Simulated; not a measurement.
**GeH4 (SMILES [H][Ge]([H])([H])[H]) at RPA@PBE/STO-3G**

What is the energy change on altering one bond length of GeH4 at RPA@PBE/STO-3G? 

The calculation is run with an electronic-structure code.

30 further runs of the same task are left out: 2 that didn't finish, 28 set aside as unsound or not needed.

**Experimental background.**

All the values below are taken from reference works and serve as general checks on a calculation rather than fine tests.

The Ge-H bond length of the tetrahedral molecule is given as 1.5251 Å, from infrared and Raman spectroscopy [2], and as 1.527 Å [1]. The two differ by about 0.002 Å, so either can serve as the reference for a computed geometry.

The fundamentals from vibrational spectroscopy are ν1 (a1) at 2106 cm⁻¹, ν2 (e) at 930.9 cm⁻¹, ν3 (t2) at 2113.6 cm⁻¹ and ν4 (t2) at 819.3 cm⁻¹ [3]. The antisymmetric stretch is also listed at 2114 cm⁻¹ [1]. In these older values the two stretches lie about 8 cm⁻¹ apart; later high-resolution work puts them closer still, within roughly 1 cm⁻¹, so their order is a poor test of a harmonic calculation. Against a static calculation, zero-point motion lengthens the bond by roughly 0.01 Å, and anharmonicity lowers the stretching fundamentals by roughly 80 cm⁻¹ from their harmonic values.

Soft X-ray absorption shows Ge 3p excitation lines at 124.7 and 129.7 eV [4]. These compare with energies of core-excited states, not with ground-state orbital energies.

The ⁷³Ge NMR shift is −283.7 ppm relative to Me4Ge [5], probably measured in the liquid or in solution rather than in the gas, so it is only a rough guide for the free molecule; a computed counterpart needs the shielding of both molecules at the same level of theory.

Two energies call for caution. The proton affinity, for formation of GeH5⁺, is 166.2 kcal/mol from work of 1980 [6]; it is tied to the scale of its time, and the later scale is higher. The first ionisation potential is listed as 11.33 eV [6], an old onset value well above the adiabatic threshold of about 10.5 eV from later photoionisation work, and it is not a sound reference for an adiabatic calculation.

Sources

[1] a printed reference work, on XH stretching frequencies of simple hydrides
[2] a printed reference work, on gas-phase molecular structures, bond lengths and angles
[3] a printed reference work, on vibrational frequencies of small polyatomic molecules
[4] a printed reference work, on synchrotron absorption and photoionization spectroscopy of molecules
[5] a printed reference work, on NMR chemical shifts of germanium, tin and lead
[6] a printed reference work, on gas-phase ion energetics and ionization potentials

The runs below aren't set against these values.

**1. The molecule**

GeH4 has 5 atoms, charge 0, and is taken as a singlet. As SMILES, `[H][Ge]([H])([H])[H]`. Geometry: a GFN2-xTB relaxation, a rough one for these elements and not checked as a minimum.

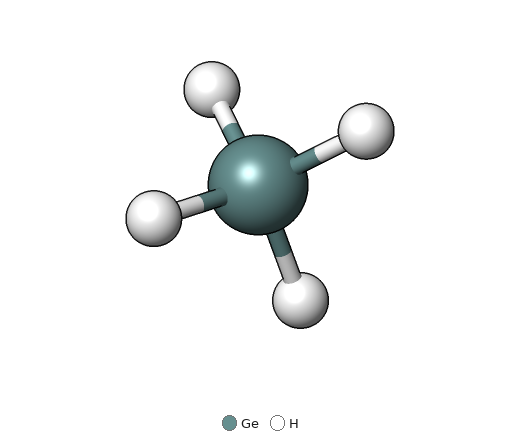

Viewed from a chosen angle; germanium teal, hydrogen white.

**2. A single-point energy at RPA@PBE/STO-3G**

The input, run.yaml:

```yaml
crystal:
  periodic: [false, false, false]
  atoms:
    - {symbol: Ge, position_ang: [0.000120, 0.000440, -0.000220]}
    - {symbol: H, position_ang: [0.011480, -0.018150, 1.481920]}
    - {symbol: H, position_ang: [1.394900, 0.010030, -0.503500]}
    - {symbol: H, position_ang: [-0.707610, 1.213950, -0.473620]}
    - {symbol: H, position_ang: [-0.698890, -1.206270, -0.504580]}
basis:
  gaussian:
    orbitals: STO-3G
hamiltonian:
  xc: {name: PBE}
correlation:
  method: rpa
  frozen_orbitals: {Ge: 9, H: 0}
accuracy: high
```

Run with:

```
$ dft run run.yaml --threads 1 --pin off --max-ram 2610MiB --events-out events.jsonl --progress --plain --runs-dir runs
```

What it wrote:

```text
Warning: RAYON_NUM_THREADS=1 ignored (pool sized by the plan → 1); use --threads N
Functional definition: PBE
  name "PBE"
  parameter kappa = 0.804
  parameter beta = 0.06672455060314922
  exchange = pbe_x(kappa = kappa, mu = beta*pi^2/3)
  correlation = pbe_c(beta = beta)
290 factors; integrals over basis functions are off by at most 7.8e-9 eV
mean field evaluation 1: about -55897.3434 eV, gradient 1.1e2 eV
mean field evaluation 2: about -55897.3493 eV, gradient 1.1e2 eV
mean field evaluation 4: about -55920.4814 eV, gradient 1.3e1 eV
mean field evaluation 8: about -55921.1959 eV, gradient 2.8e-2 eV
mean field evaluation 16: about -55921.1959 eV, gradient 2.3e-9 eV
mean field -55921.19591820 eV, -2055.0660452460 hartree, gradient 1.8e-9 eV, S^2 0.000000; 0 other end points of the search recorded, 0 dependent functions left out
9 core orbitals not correlated: weight in the atoms' cores, before any rotation towards them, 1.000 or more for the frozen orbitals, at most 0.000 for the correlated occupied ones
reference -55893.22377631 eV, -2054.0380879916 hartree; 9, 9 occupied and 4, 4 virtual orbitals, 290 factors
Total energy: -55896.64087095 eV, -2054.1636639036 hartree
```

Wall time 1.1 s (1 thread of Intel Xeon Platinum 8375C at 2.90GHz (Ice Lake), shared host); peak memory 0.11 GiB.

**3. The distorted shape, same level**

The input, in.yaml:

```yaml
crystal:
  periodic: [false, false, false]
  atoms:
    - {symbol: Ge, position_ang: [0.177035, -0.302908, 0.118118]}
    - {symbol: H, position_ang: [0.188395, -0.321498, 1.600258]}
    - {symbol: H, position_ang: [1.571815, -0.293318, -0.385162]}
    - {symbol: H, position_ang: [-0.707610, 1.213950, -0.473620]}
    - {symbol: H, position_ang: [-0.521975, -1.509618, -0.386242]}
basis:
  gaussian:
    orbitals: STO-3G
hamiltonian:
  xc: {name: PBE}
correlation:
  method: rpa
  frozen_orbitals: {Ge: 9, H: 0}
accuracy: high
```

Run with:

```
$ dft run in.yaml --threads 1 --pin off --max-ram 2610MiB --events-out events.jsonl --progress --plain --runs-dir runs
```

What it wrote, cut to the lines that bear on the results:

```text
Warning: RAYON_NUM_THREADS=1 ignored (pool sized by the plan → 1); use --threads N
[... 2 set-up lines as earlier in the session ...]
[...]
287 factors; integrals over basis functions are off by at most 7.9e-9 eV
[...]
mean field -55919.98676143 eV, -2055.0216095541 hartree, gradient 1.4e-8 eV, S^2 0.000000; 2 other end points of the search recorded, 0 dependent functions left out
9 core orbitals not correlated: weight in the atoms' cores, before any rotation towards them, 1.000 or more for the frozen orbitals, at most 0.000 for the correlated occupied ones
reference -55891.91096765 eV, -2053.9898431632 hartree; 9, 9 occupied and 4, 4 virtual orbitals, 287 factors
Total energy: -55895.63629891 eV, -2054.1267465617 hartree
```

Wall time 1.8 s (1 thread of Intel Xeon Platinum 8375C at 2.90GHz (Ice Lake), shared host); peak memory 0.11 GiB.

**4. Results**

At RPA@PBE/STO-3G, 9 core orbitals frozen:

| quantity | value |
| --- | --- |
| first shape: total energy | -2054.16366 Eh |
| first shape: RPA correlation energy (valence) | -125.6 mEh |
| distorted shape: total energy | -2054.12675 Eh |
| distorted shape: RPA correlation energy (valence) | -136.9 mEh |
| energy change with the Ge1–H4 bond stretched from 1.482 to 1.853 Å | 1.005 eV |

**Reading.** With the Ge1–H4 bond stretched from 1.482 to 1.853 Å the energy rises by 1.00 eV (23 kcal/mol). The first shape isn't relaxed at this level, so the change isn't measured from a minimum. The minimal basis adds a large error of its own.
